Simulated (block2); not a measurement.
# H2Se (hydrogen selenide): DMRG/STO-6G

What is the vertical ionisation energy of H2Se (hydrogen selenide) at DMRG/STO-6G? The job is set up through a Python script.

The results are computed with block2 0.5.4.

3 further runs of the same task are left out: 1 that didn't finish, 2 set aside as unsound or not needed. Runs told in other sessions of the task aren't counted.

**Experimental background.**

All values here are for gaseous H₂Se and are taken from reference works.

Infrared spectroscopy gives the three fundamentals of the ground state, X ¹A₁: the symmetric stretch ν₁ at 2344.5 cm⁻¹, the bend ν₂ at 1034.2 cm⁻¹ and the antisymmetric stretch ν₃ at 2357.8 cm⁻¹ [1]. The two stretches are thus only 13.3 cm⁻¹ apart. These are observed transitions, not harmonic wavenumbers. Anharmonicity places the stretches roughly 90 cm⁻¹, and the bend roughly 20 cm⁻¹, below the harmonic values that a static calculation yields.

Infrared and microwave spectroscopy together give the ground-state rotational constants A₀ = 8.1703 cm⁻¹, B₀ = 7.7272 cm⁻¹ and C₀ = 3.9013 cm⁻¹ [1]. They are averaged over the zero-point vibration, which makes C₀ slightly smaller than the constant of the equilibrium geometry. The same techniques give a ground-state H–Se–H angle of 91° [1].

Other compiled structural data agree closely with this angle, at 91.0° [3] and 90.6° [5]. The Se–H bond length is listed as 1.46 Å [3] and as 1.47 Å [4]; the longer figure is an old one, and the usual length is 1.46 Å. The compiled angles and lengths describe the geometry well enough for a general check, but they are not a fine test of a calculated structure.

Ultraviolet absorption shows a diffuse A–X band with its maximum at 1970 Å [1], or about 6.3 eV. This is the position of greatest absorption, not the origin of the electronic transition. Rydberg series in the ultraviolet converge to a first ionisation potential of 9.881 eV [1]. Another compiled value for the first ionisation energy is 9.892 ± 0.005 eV [2], higher by 0.011 eV, or about twice the quoted uncertainty.

For the electric dipole moment, a compiled value of 0.4 D [3] is old and coarse. It is well below the usual value of about 0.63 D and is a poor reference for a calculated moment.

Sources

[1] a printed reference work, on molecular constants of electronic states of triatomic hydrides
[2] a printed reference work, on ionisation energies of gas-phase atoms and small molecules
[3] a printed reference work, on dipole moments and bond data of small molecules
[4] a printed reference work, on XH stretching frequencies of simple hydrides
[5] a printed reference work, on bond lengths and angles of gas-phase molecules

This is context; the session makes no direct comparison.

## Step 1: The system as given

H2Se has 3 atoms, charge 0, and is taken as a singlet. SMILES: `[SeH2]`. Geometry: relaxed at PBE0-D4/def2-TZVP.

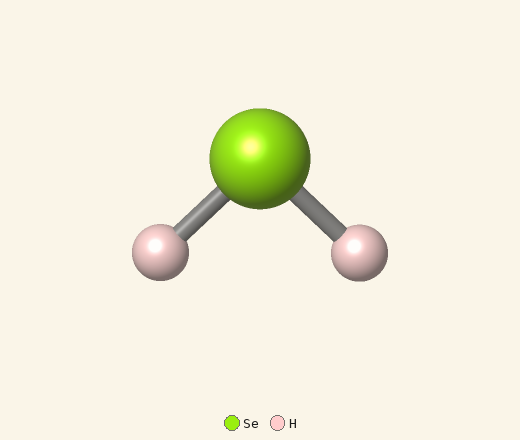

Viewed from a chosen angle; selenium green, hydrogen pink.

## Step 2: A single-point energy at DMRG/STO-6G

block2_dmrg.py

```python
import numpy as np
from pyscf import cc, dft, gto, mcscf, mp, scf
from pyblock2._pyscf.ao2mo import integrals as itg
from pyblock2.driver.core import DMRGDriver, SymmetryTypes

geom = [
    ("Se", (0.560660, -0.274700, 0.280190)),
    ("H", (0.045430, 1.091880, 0.143880)),
    ("H", (-0.606090, -0.817190, -0.424060)),
]
mol = gto.M(
    atom=geom,
    basis="sto-6g",
    charge=0,
    verbose=4,
)
print("basis functions         : %d" % (mol.nao))
mf = scf.RHF(mol)
mf.conv_tol = 1e-10
mf.max_cycle = 200
mf.kernel()
if not mf.converged:
    mf = mf.newton().run(mf.mo_coeff, mf.mo_occ)
print("E(HF)                   : %.10f" % (mf.e_tot))
# MP2, CCSD and CCSD(T) with the same frozen core
ref = mf
pt = mp.MP2(ref, frozen=9).run()
mycc = cc.CCSD(ref, frozen=9)
mycc.max_cycle = 150
mycc.kernel()
print(f"E(MP2)                  : {pt.e_tot:.10f}")
if mycc.converged:
    print("CCSD total energy       : %.10f" % (mycc.e_tot))
    print("E(CCSD(T))              : %.10f" % (mycc.e_tot + mycc.ccsd_t()))
    print("T1                      : %.4f" % (mycc.get_t1_diagnostic()))
# a few density functionals on the same geometry and basis
ks = dft.RKS(mol, xc="m062x").set(conv_tol=1e-9, verbose=3).run()
if ks.converged:
    print("E(M06-2X)               : %.8f" % (ks.e_tot))
ks = dft.RKS(mol, xc="hse06").set(conv_tol=1e-9, verbose=3).run()
if ks.converged:
    print(f"E(HSE06)                : {ks.e_tot:.8f}")
ks = dft.RKS(mol, xc="lda,vwn5").set(conv_tol=1e-9, verbose=3).run()
if ks.converged:
    print(f"E(SVWN5)                : {ks.e_tot:.8f}")
ks = dft.RKS(mol, xc="wb97x").set(conv_tol=1e-9, verbose=3).run()
if ks.converged:
    print("E(wB97X)                : %.8f" % (ks.e_tot))
ks = dft.RKS(mol, xc="r2scan").set(conv_tol=1e-9, verbose=3).run()
if ks.converged:
    print("E(r2SCAN)               : %.8f" % (ks.e_tot))
# rotate to MP2 natural orbitals
occ_no, mo = mcscf.addons.make_natural_orbitals(mp.MP2(mf, frozen=9).run())
mf.mo_coeff = mo
ncas, n_elec, spin, ecore, h1e, g2e, orb_sym = itg.get_rhf_integrals(mf, ncore=9, ncas=11, pg_symm=False, g2e_symm=1)
drv = DMRGDriver(scratch="./tmp", symm_type=SymmetryTypes.SU2, stack_mem=1500 << 20, n_threads=1)
# orbital ordering
idx = drv.orbital_reordering(h1e, g2e, method="fiedler")
print("orbital order:", idx.tolist())
h1e = h1e[np.ix_(idx, idx)]
g2e = g2e[np.ix_(idx, idx, idx, idx)]
orb_sym = np.array(orb_sym)[idx]
drv.initialize_system(n_sites=ncas, n_elec=n_elec, spin=spin, orb_sym=orb_sym)
mpo = drv.get_qc_mpo(h1e=h1e, g2e=g2e, ecore=ecore, iprint=0)
occs = np.array([1.7] * 9 + [0.3] * 2)[idx]
mps = drv.get_random_mps(tag="GS", bond_dim=50, nroots=1, occs=occs)
bond_dims = [50] * 3 + [100] * 2
noises = [0.0001] * 3 + [1e-05] * 2 + [0]
thrds = [1e-08] * 5
e = drv.dmrg(mpo, mps, n_sweeps=11, tol=1e-07, bond_dims=bond_dims, noises=noises, thrds=thrds, iprint=1)
ms, dws, es = drv.get_dmrg_results()
print("max discarded weight    : %.3e" % (dws[-1]))
print(f"E(final)                : {e:.10f}")
dm1 = drv.get_1pdm(mps)
print("natural occupations     :", np.round(np.linalg.eigvalsh(dm1)[::-1], 5).tolist())
c_act = mf.mo_coeff[:, 9:20][:, idx]
dm_ao = c_act @ dm1 @ c_act.T + 2 * mf.mo_coeff[:, :9] @ mf.mo_coeff[:, :9].T
print("dipole moment (debye)   :", np.round(scf.hf.dip_moment(mol, dm_ao, verbose=0), 4).tolist())
print(f"max block entropy       : {max(drv.get_bipartite_entanglement(mps)):.4f}")
# exact diagonalisation in the same space
ci = mcscf.CASCI(mf, 11, (9, 9))
ci.fix_spin_(ss=0)
ci.fcisolver.conv_tol = 1e-10
ci.fcisolver.max_cycle = 200
ci.kernel()
print(f"FCI energy              : {ci.e_tot:.10f}")
```

Command:

```sh
$ python block2_dmrg.py
```

Output:

```text
[INPUT] verbose = 4
[INPUT] num. atoms = 3
[INPUT] num. electrons = 36
[INPUT] charge = 0
[INPUT] spin (= nelec alpha-beta = 2S) = 0
[INPUT] symmetry False subgroup None
[INPUT] Mole.unit = angstrom
[INPUT] Symbol           X                Y                Z      unit          X                Y                Z       unit  Magmom
[INPUT]  1 Se     0.560660000000  -0.274700000000   0.280190000000 AA    1.059493848999  -0.519107766418   0.529482362842 Bohr   0.0
[INPUT]  2 H      0.045430000000   1.091880000000   0.143880000000 AA    0.085850257839   2.063354160890   0.271893794802 Bohr   0.0
[INPUT]  3 H     -0.606090000000  -0.817190000000  -0.424060000000 AA   -1.145344106838  -1.544265291733  -0.801357260383 Bohr   0.0

[... 44 lines left out ...]
converged SCF energy = -2388.83295368254
[... 23 lines left out ...]
Init t2, MP2 energy = -2388.85975178414  E_corr(MP2) -0.0267981015950333
[... 9 lines left out ...]
CCSD converged
[... 2 lines left out ...]
CCSD total energy       : -2388.8733919466
[... 12 lines left out ...]
converged SCF energy = -2390.21378020674
[... 10 lines left out ...]
converged SCF energy = -2390.0195518006
[... 10 lines left out ...]
converged SCF energy = -2386.52643491433
[... 10 lines left out ...]
converged SCF energy = -2390.31582363262
[... 10 lines left out ...]
converged SCF energy = -2390.34759183271
[... 27 lines left out ...]
Sweep =    5 | Direction = backward | Bond dimension =  100 | Noise =  0.00e+00 | Dav threshold =  1.00e-08
Time elapsed =      1.820 | E =   -2388.8734498660 | DE = -5.68e-14 | DW = 2.37333e-20

max discarded weight    : 2.373e-20
E(final)                : -2388.8734498660
natural occupations     : [2.0, 2.0, 2.0, 1.99999, 1.99998, 1.99841, 1.99731, 1.97143, 1.96537, 0.03828, 0.02922]
dipole moment (debye)   : [-1.1355, 0.5563, -0.5674]
max block entropy       : 0.1713

******** <class 'pyscf.mcscf.casci.CASCI'> ********
CAS (9e+9e, 11o), ncore = 9, nvir = 0
natorb = False
canonicalization = True
sorting_mo_energy = False
max_memory 1800 MB (current use 279 MB)
******** <class 'pyscf.fci.addons.SpinPenaltyFCISolver'> ********
max. cycles = 200
conv_tol = 1e-10
davidson only = True
linear dependence = 1e-12
level shift = 0.001
max iter space = 12
max_memory 1800 MB
nroots = 1
pspace_size = 400
spin = None
Density matrix diagonal elements [1.99999771 1.99999675 1.99999363 1.99999127 1.99997962 1.99841296
 1.99708044 1.97129457 1.96537199 0.03829103 0.02959004]
CASCI converged
CASCI E = -2388.87344986926  E(CI) = -141.576086570134  S^2 = 0.0000000
FCI energy              : -2388.8734498693
```

Run time: 12 s. Hardware: 1 thread of Arm Neoverse V1, shared host; peak memory 0.26 GiB.

## Step 3: The doublet cation: the energy at DMRG/STO-6G

dmrg.py

```python
import numpy as np
from pyscf import cc, dft, gto, mcscf, mp, scf
from pyblock2._pyscf.ao2mo import integrals as itg
from pyblock2.driver.core import DMRGDriver, SymmetryTypes

geom = """
Se     1.05949385    -0.51910777     0.52948236
H      0.08585026     2.06335416     0.27189379
H     -1.14534411    -1.54426529    -0.80135726
"""
mol = gto.M(
    atom=geom,
    basis="sto-6g",
    unit="bohr",
    charge=1,
    spin=1,
    verbose=3,
)
print("nao = %d" % (mol.nao))
mf = scf.ROHF(mol)
mf.conv_tol = 1e-10
mf.max_cycle = 200
mf.kernel()
if not mf.converged:
    mf = mf.newton().run(mf.mo_coeff, mf.mo_occ)
print("reference energy = %.10f" % (mf.e_tot))
# single-reference ladder for comparison
ref = scf.UHF(mol).run(mf.make_rdm1(), conv_tol=1e-10)
pt = mp.MP2(ref, frozen=9).run()
mycc = cc.CCSD(ref, frozen=9)
mycc.max_cycle = 150
mycc.kernel()
print(f"E(MP2) = {pt.e_tot:.10f}")
if mycc.converged:
    print(f"CCSD total energy = {mycc.e_tot:.10f}")
    print(f"E(CCSD(T)) = {mycc.e_tot + mycc.ccsd_t():.10f}")
# a few density functionals on the same geometry and basis
ks = dft.UKS(mol, xc="m062x").set(conv_tol=1e-9, verbose=3).run(mf.make_rdm1())
if ks.converged:
    print("E(M06-2X) = %.8f" % (ks.e_tot))
ks = dft.UKS(mol, xc="hse06").set(conv_tol=1e-9, verbose=3).run(mf.make_rdm1())
if ks.converged:
    print("E(HSE06) = %.8f" % (ks.e_tot))
ks = dft.UKS(mol, xc="lda,vwn5").set(conv_tol=1e-9, verbose=3).run(mf.make_rdm1())
if ks.converged:
    print("E(SVWN5) = %.8f" % (ks.e_tot))
ks = dft.UKS(mol, xc="wb97x").set(conv_tol=1e-9, verbose=3).run(mf.make_rdm1())
if ks.converged:
    print(f"E(wB97X) = {ks.e_tot:.8f}")
ks = dft.UKS(mol, xc="r2scan").set(conv_tol=1e-9, verbose=3).run(mf.make_rdm1())
if ks.converged:
    print(f"E(r2SCAN) = {ks.e_tot:.8f}")
# natural orbitals of MP2 give a compact matrix product state
occ_no, mo = mcscf.addons.make_natural_orbitals(mp.MP2(mf.to_uhf(), frozen=9).run())
mf.mo_coeff = mo
ncas, n_elec, spin, ecore, h1e, g2e, orb_sym = itg.get_rhf_integrals(mf, ncore=9, ncas=11, pg_symm=False, g2e_symm=1)
driver = DMRGDriver(scratch="./tmp", symm_type=SymmetryTypes.SU2, stack_mem=1500 << 20, n_threads=1)
# orbital ordering
idx = driver.orbital_reordering(h1e, g2e, method="fiedler")
print("orbital order:", idx.tolist())
h1e = h1e[np.ix_(idx, idx)]
g2e = g2e[np.ix_(idx, idx, idx, idx)]
orb_sym = np.array(orb_sym)[idx]
driver.initialize_system(n_sites=ncas, n_elec=n_elec, spin=spin, orb_sym=orb_sym)
mpo = driver.get_qc_mpo(h1e=h1e, g2e=g2e, ecore=ecore, iprint=1)
occs = np.array([1.9] * 8 + [1.0] * 1 + [0.1] * 2)[idx]
ket = driver.get_random_mps(tag="GS", bond_dim=12, nroots=1, occs=occs)
bond_dims = [12] * 2 + [25] * 4 + [50] * 4 + [100] * 4
noises = [0.001] * 2 + [0.0001] * 4 + [0.0001] * 4 + [1e-05] * 4 + [0]
thrds = [1e-07] * 14
e = driver.dmrg(mpo, ket, n_sweeps=20, tol=1e-07, bond_dims=bond_dims, noises=noises, thrds=thrds, iprint=1)
ms, dws, es = driver.get_dmrg_results()
print("discarded weight = %.3e" % (dws[-1]))
print(f"total energy = {e:.10f}")
dm1 = driver.get_1pdm(ket)
print("occupation numbers =", np.round(np.linalg.eigvalsh(dm1)[::-1], 5).tolist())
c_act = mf.mo_coeff[:, 9:20][:, idx]
dm_ao = c_act @ dm1 @ c_act.T + 2 * mf.mo_coeff[:, :9] @ mf.mo_coeff[:, :9].T
print("dipole / D =", np.round(scf.hf.dip_moment(mol, dm_ao, verbose=0), 4).tolist())
print("largest bipartite entropy = %.4f" % (max(driver.get_bipartite_entanglement(ket))))
# FCI check
ci = mcscf.CASCI(mf, 11, (9, 8))
ci.fix_spin_(ss=0.75)
ci.fcisolver.conv_tol = 1e-10
ci.fcisolver.max_cycle = 200
ci.kernel()
print(f"FCI energy = {ci.e_tot:.10f}")
```

Command:

```sh
$ python dmrg.py
```

Output:

```text
nao = 20
converged SCF energy = -2388.56513699666
[... 1 line left out ...]
converged SCF energy = -2388.56685832152  <S^2> = 0.75870291  2S+1 = 2.0086841
[... 7 lines left out ...]
converged SCF energy = -2389.90332860944  <S^2> = 0.75250891  2S+1 = 2.0025073
[... 3 lines left out ...]
converged SCF energy = -2386.21963605217  <S^2> = 0.75114014  2S+1 = 2.0011398
[... 3 lines left out ...]
converged SCF energy = -2390.0400024898  <S^2> = 0.75301681  2S+1 = 2.0030145
[... 4 lines left out ...]
integral symmetrize error =  0.0
integral cutoff error =  0.0
[... 52 lines left out ...]
Sweep =   11 | Direction = backward | Bond dimension =  100 | Noise =  1.00e-05 | Dav threshold =  1.00e-07
Time elapsed =      3.437 | E =   -2388.6065112543 | DE = -2.02e-12 | DW = 2.05184e-11

Sweep =   12 | Direction =  forward | Bond dimension =  100 | Noise =  1.00e-05 | Dav threshold =  1.00e-07
Time elapsed =      4.137 | E =   -2388.6065112543 | DE = 8.84e-12 | DW = 1.46235e-12

Sweep =   13 | Direction = backward | Bond dimension =  100 | Noise =  1.00e-05 | Dav threshold =  1.00e-07
Time elapsed =      4.828 | E =   -2388.6065112543 | DE = -1.99e-13 | DW = 1.95700e-11

Sweep =   14 | Direction =  forward | Bond dimension =  100 | Noise =  0.00e+00 | Dav threshold =  1.00e-08
Time elapsed =      5.491 | E =   -2388.6065112589 | DE = -4.53e-09 | DW = 3.38069e-17

discarded weight = 3.381e-17
total energy = -2388.6065112589
occupation numbers = [1.99999, 1.99999, 1.99999, 1.99999, 1.99998, 1.99566, 1.97323, 1.96316, 1.00001, 0.03918, 0.02881]
dipole / D = [0.6477, -0.3173, 0.3237]
largest bipartite entropy = 0.1959
CASCI E = -2388.60651125955  E(CI) = -141.284816463439  S^2 = 0.7500000
FCI energy = -2388.6065112595
```

Run time: 19 s. Hardware: 1 thread of Arm Neoverse V1, shared host; peak memory 0.28 GiB.

## Step 4: Summary of results

Level: DMRG/STO-6G, 9 core orbitals frozen.

```
                                                                   quantity           value
                                           run 1, DMRG/STO-6G: total energy  -2388.87345 Eh
run 1, DMRG/STO-6G: dipole moment (of the density that the program reports)          1.39 D
                         run 1, DMRG/STO-6G: T1 diagnostic of the CCSD step           0.003
                                               doublet cation: total energy  -2388.60651 Eh
                         vertical ionisation energy (to the doublet cation)        7.264 eV
```

**Reading.** The vertical ionisation energy comes to 7.26 eV (701 kJ/mol). In a minimal basis such a difference can be off by several eV, whatever the method.
